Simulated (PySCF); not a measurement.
**KCl (SMILES [Cl][K]) at SCS-MP2/def2-TZVPPD**

What is the vertical singlet–triplet gap of KCl at SCS-MP2/def2-TZVPPD? Input form: a Python script.

Program for the calculation: PySCF 2.14.0.

5 further runs of the same task are left out: 1 that didn't finish, 4 set aside as unsound or not needed.

**Experimental background.**

The values below come from reference works and describe the KCl monomer, not the dimer that also occurs in the vapour, nor the solid.

Thermochemistry gives the enthalpy of formation from the elements as −214.7 ± 0.4 kJ/mol at 298 K and −212.9 ± 0.4 kJ/mol at 0 K [2]. An older compilation has −215.9 kJ/mol [1]. For the bond energy, compiled thermochemical data give 101.5 kcal/mol at 298 K, for dissociation into gaseous K and Cl atoms [4]. The same figure appears elsewhere [5], beside an experimental bond energy of 101.7 kcal/mol [6]. To turn the 298 K value into a static well depth, one subtracts roughly 0.6 kcal/mol of thermal enthalpy and adds roughly 0.4 kcal/mol of zero-point energy, and a calculation without spin-orbit coupling gives a depth greater by a further 0.8 kcal/mol or so, because it misses the lowering of the chlorine atom's ground level.

Measurements of molecular geometry give an equilibrium distance of 266.7 pm for K³⁵Cl [7], also quoted as 0.267 nm [8].

Vibrational measurements place the stretch of K³⁵Cl at 279.8 cm⁻¹, labelled a fundamental [7]. The number is probably the harmonic constant instead, and is best compared with a computed harmonic wavenumber.

Measurements of the electric dipole moment give 34.28 × 10⁻³⁰ C m for K³⁵Cl [7]; other entries are 10.27 D [9] and 10.3 D [10]. Converted to the same unit, the three agree to about 0.01 D once rounding is allowed for.

Nuclear quadrupole coupling at ³⁵Cl has a magnitude of only 0.04 MHz [11], an old value given to one figure. It is tiny beside the coupling of covalently bound chlorine, as expected for a nearly spherical chloride ion.

Ionisation and electron-attachment energetics give a first ionisation energy of 8.0 ± 0.4 eV, marked as less certain [2], and an electron affinity of 0.582 ± 0.01 eV [3]. The former is thus much the looser constraint on a calculation.

Sources

[1] a printed reference work, on thermodynamic formation data of inorganic substances
[2] a printed reference work, on gas-phase ionization energies and ion thermochemistry of chlorine compounds
[3] a printed reference work, on electron affinities of molecules and radicals
[4] a printed reference work, on bond dissociation energies of gaseous molecules
[5] a printed reference work, on lone pairs, electronegativity and diatomic bond energies
[6] a printed reference work, on polar covalence and bond energies of gaseous halides
[7] a printed reference work, on ionic bonding in gas-phase alkali halide molecules
[8] a printed reference work, on ionic bonding in diatomic molecules
[9] a printed reference work, on bond lengths and dipole moments of small molecules
[10] a printed reference work, on intermolecular forces, dipole moments and molecular polarizabilities
[11] a printed reference work, on nuclear quadrupole coupling in diatomic halides

This is context; the session makes no direct comparison.

## Step 1: Starting point

KCl: 2 atoms, total charge 0, spin state singlet. As SMILES, `[Cl][K]`. Geometry: relaxed at PBE0-D4/def2-TZVP.

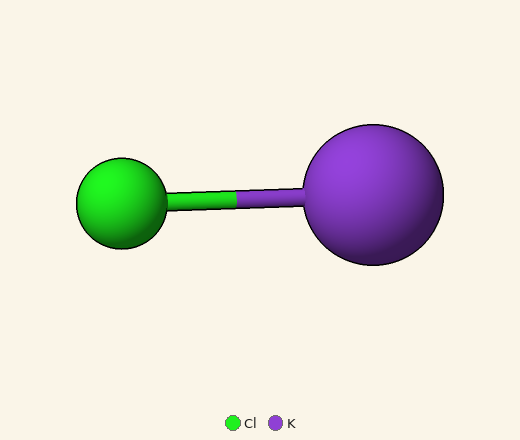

Viewed from a chosen angle; chlorine green, potassium purple.

## Step 2: The energy at SCS-MP2/def2-TZVPPD

The input, job.py:

```python
from pyscf import gto, mp

mol = gto.M(
    atom='''
Cl       1.142550      -0.405560       0.575750
K       -1.142550       0.405560      -0.575750
''',
    verbose=4,
    max_memory=1860,
    basis='def2-tzvppd',
)

myscf = mol.RHF()
myscf.conv_tol = 1e-10
myscf.kernel()
if not myscf.converged:
    myscf = myscf.newton().run(myscf.mo_coeff, myscf.mo_occ)

pt = mp.MP2(myscf, frozen=10).run()
e_tot = myscf.e_tot + 1.2 * pt.e_corr_os + pt.e_corr_ss / 3
print('E = %.10f Eh' % e_tot)
```

On the command line:

```
$ OMP_NUM_THREADS=1 python job.py
```

Log:

```text
PySCF version 2.14.0

[INPUT] num. atoms = 2
[INPUT] num. electrons = 36
[INPUT] charge = 0
[INPUT] spin (= nelec alpha-beta = 2S) = 0
[INPUT] symmetry False subgroup None
[INPUT] Mole.unit = angstrom
[INPUT] Symbol           X                Y                Z      unit          X                Y                Z       unit  Magmom
[INPUT]  1 Cl     1.142550000000  -0.405560000000   0.575750000000 AA    2.159106583622  -0.766397327079   1.088009816218 Bohr   0.0
[INPUT]  2 K     -1.142550000000   0.405560000000  -0.575750000000 AA   -2.159106583622   0.766397327079  -1.088009816218 Bohr   0.0

nuclear repulsion = 63.6751665838973
number of shells = 31
number of NR pGTOs = 140
number of NR cGTOs = 87
basis = def2-tzvppd
ecp = {}

******** <class 'pyscf.scf.hf.RHF'> ********
method = RHF
initial guess = minao
damping factor = 0
level_shift factor = 0
DIIS = <class 'pyscf.scf.diis.CDIIS'>
diis_start_cycle = 1
diis_space = 8
diis_damp = 0
SCF conv_tol = 1e-10
SCF conv_tol_grad = None
SCF max_cycles = 50
direct_scf = True
direct_scf_tol = 1e-13
Set gradient conv threshold to 1e-05
Initial guess from minao.
init E= -1058.46601253693
  HOMO = -0.457958001658408  LUMO = -0.0478836990446965  gap/eV = 11.15869
cycle= 1 E= -1058.71217181719  delta_E= -0.246  |g|= 0.316  |ddm|= 0.97
  HOMO = -0.258812594501172  LUMO = -0.0186178107446935  gap/eV = 6.53603
cycle= 2 E= -1058.74396907857  delta_E= -0.0318  |g|= 0.156  |ddm|= 0.514
  HOMO = -0.328152364633287  LUMO = -0.0145020823695994  gap/eV = 8.53486
cycle= 3 E= -1058.74829432671  delta_E= -0.00433  |g|= 0.0139  |ddm|= 0.135
  HOMO = -0.33520985118436  LUMO = -0.0131227142790351  gap/eV = 8.76444
cycle= 4 E= -1058.74835667726  delta_E= -6.24e-05  |g|= 0.00313  |ddm|= 0.0213
  HOMO = -0.335651408152684  LUMO = -0.0128215701938572  gap/eV = 8.78465
cycle= 5 E= -1058.74836289925  delta_E= -6.22e-06  |g|= 0.000592  |ddm|= 0.00731
  HOMO = -0.335527760027689  LUMO = -0.0127887545343626  gap/eV = 8.78218
cycle= 6 E= -1058.74836320655  delta_E= -3.07e-07  |g|= 0.00014  |ddm|= 0.00207
  HOMO = -0.335506541410333  LUMO = -0.0127909906964057  gap/eV = 8.78154
cycle= 7 E= -1058.74836322459  delta_E= -1.8e-08  |g|= 4.41e-05  |ddm|= 0.000434
  HOMO = -0.335501259588577  LUMO = -0.0127916234469829  gap/eV = 8.78138
cycle= 8 E= -1058.74836322617  delta_E= -1.59e-09  |g|= 1.12e-05  |ddm|= 0.000128
  HOMO = -0.335501845103534  LUMO = -0.0127916834284179  gap/eV = 8.78139
cycle= 9 E= -1058.74836322622  delta_E= -4.84e-11  |g|= 2.23e-06  |ddm|= 2e-05
  HOMO = -0.335502117313581  LUMO = -0.012791763189071  gap/eV = 8.78140
Extra cycle  E= -1058.74836322622  delta_E= -2.5e-12  |g|= 1.01e-06  |ddm|= 3.83e-06
converged SCF energy = -1058.74836322622

******** <class 'pyscf.mp.mp2.RMP2'> ********
nocc = 8, nmo = 77
frozen orbitals 10
E(RMP2) = -1059.10788188545  E_corr = -0.359518659221418
E(SCS-RMP2) = -1059.09678705218  E_corr = -0.348423825960403
E_corr(same-spin) = -0.0957675751214985
E_corr(oppo-spin) = -0.263751084099919
E = -1059.0967870522 Eh
```

It took 2.4 s on 1 thread of Arm Neoverse N1, shared host; peak memory 0.19 GiB.

## Step 3: The triplet at the same level

The input, run.py:

```python
from pyscf import gto, scf, mp

mol = gto.M(
    atom='''
Cl     2.159107    -0.766397     1.088010
K     -2.159107     0.766397    -1.088010
''',
    unit='bohr',
    basis='def2-tzvppd',
    verbose=4,
    spin=2,
    charge=0,
    max_memory=1860,
)

hf = scf.UHF(mol)
hf.conv_tol = 1e-10
hf.kernel()
if not hf.converged:
    hf = hf.newton().run(hf.mo_coeff, hf.mo_occ)

pt = mp.MP2(hf, frozen=10).run()
e_final = hf.e_tot + 1.2 * pt.e_corr_os + pt.e_corr_ss / 3
print('E = %.10f Eh' % e_final)
```

On the command line:

```
$ OMP_NUM_THREADS=1 python run.py
```

Log:

```text
PySCF version 2.14.0

[INPUT] num. atoms = 2
[INPUT] num. electrons = 36
[INPUT] charge = 0
[INPUT] spin (= nelec alpha-beta = 2S) = 2
[INPUT] symmetry False subgroup None
[INPUT] Mole.unit = bohr
[INPUT] Symbol           X                Y                Z      unit          X                Y                Z       unit  Magmom
[INPUT]  1 Cl     1.142550220338  -0.405559826917   0.575750097253 AA    2.159107000000  -0.766397000000   1.088010000000 Bohr   0.0
[INPUT]  2 K     -1.142550220338   0.405559826917  -0.575750097253 AA   -2.159107000000   0.766397000000  -1.088010000000 Bohr   0.0

nuclear repulsion = 63.6751581871896
number of shells = 31
number of NR pGTOs = 140
number of NR cGTOs = 87
basis = def2-tzvppd
ecp = {}

******** <class 'pyscf.scf.uhf.UHF'> ********
method = UHF
initial guess = minao
damping factor = 0
level_shift factor = 0
DIIS = <class 'pyscf.scf.diis.CDIIS'>
diis_start_cycle = 1
diis_space = 8
diis_damp = 0
SCF conv_tol = 1e-10
SCF conv_tol_grad = None
SCF max_cycles = 50
direct_scf = True
direct_scf_tol = 1e-13
number electrons alpha = 19  beta = 17
Set gradient conv threshold to 1e-05
init E= -1058.46601246875
[... the frontier-level lines of each cycle are left out ...]



cycle= 1 E= -1058.58537465795  delta_E= -0.119  |g|= 0.144  |ddm|= 0.964
cycle= 2 E= -1058.60061215447  delta_E= -0.0152  |g|= 0.048  |ddm|= 0.296
cycle= 3 E= -1058.60251603623  delta_E= -0.0019  |g|= 0.0166  |ddm|= 0.147
cycle= 4 E= -1058.60286584982  delta_E= -0.00035  |g|= 0.00402  |ddm|= 0.087
cycle= 5 E= -1058.60292117495  delta_E= -5.53e-05  |g|= 0.0014  |ddm|= 0.0436
cycle= 6 E= -1058.60293392898  delta_E= -1.28e-05  |g|= 0.000698  |ddm|= 0.0199
cycle= 7 E= -1058.60293884873  delta_E= -4.92e-06  |g|= 0.000287  |ddm|= 0.0143
cycle= 8 E= -1058.60293958835  delta_E= -7.4e-07  |g|= 0.000105  |ddm|= 0.00465
cycle= 9 E= -1058.6029396942  delta_E= -1.06e-07  |g|= 4.03e-05  |ddm|= 0.00106
cycle= 10 E= -1058.60293970946  delta_E= -1.53e-08  |g|= 1.06e-05  |ddm|= 0.000665
cycle= 11 E= -1058.60293971025  delta_E= -7.89e-10  |g|= 3.12e-06  |ddm|= 0.000228
cycle= 12 E= -1058.60293971028  delta_E= -2.86e-11  |g|= 1.52e-06  |ddm|= 4e-05
Extra cycle  E= -1058.60293971028  delta_E= -6.37e-12  |g|= 9.9e-07  |ddm|= 3.47e-06
converged SCF energy = -1058.60293971028  <S^2> = 2.010349  2S+1 = 3.0068914

******** <class 'pyscf.mp.ump2.UMP2'> ********
nocc = (np.int64(9), np.int64(7)), nmo = (77, 77)
frozen orbitals 10
E(UMP2) = -1058.92735932312  E_corr = -0.324419612835719
E(SCS-UMP2) = -1058.91822836646  E_corr = -0.31528865617708
E_corr(same-spin) = -0.0854017837220572
E_corr(oppo-spin) = -0.239017829113662
E = -1058.9182283665 Eh
```

Wall time 3.9 s (1 thread of Arm Neoverse N1, shared host); peak memory 0.19 GiB.

## Step 4: Summary of results

Level: SCS-MP2/def2-TZVPPD, 10 core orbitals frozen.

| quantity | value |
| --- | --- |
| singlet: total energy | -1059.09679 Eh |
| singlet: dipole moment (Hartree–Fock density) | 10.72 D |
| singlet: HOMO energy (Hartree–Fock orbitals) | -9.13 eV |
| singlet: LUMO energy (Hartree–Fock orbitals) | -0.35 eV |
| singlet: HOMO–LUMO gap (Hartree–Fock orbitals) | 8.78 eV |
| singlet: correlation energy (10 core orbitals frozen) | -348.4 mEh |
| triplet: total energy | -1058.91823 Eh |
| triplet: dipole moment (Hartree–Fock density) | 3.69 D |
| triplet: HOMO energy (Hartree–Fock orbitals) (highest over α and β) | -3.77 eV |
| triplet: LUMO energy (Hartree–Fock orbitals) (lowest over α and β) | -2.47 eV |
| triplet: correlation energy (10 core orbitals frozen) | -315.3 mEh |
| triplet: ⟨S²⟩ of the reference determinant | 2.010 |
| vertical energy of the triplet above the singlet | 4.859 eV |

In words: At this shape the triplet lies 4.86 eV (112 kcal/mol) above the singlet.
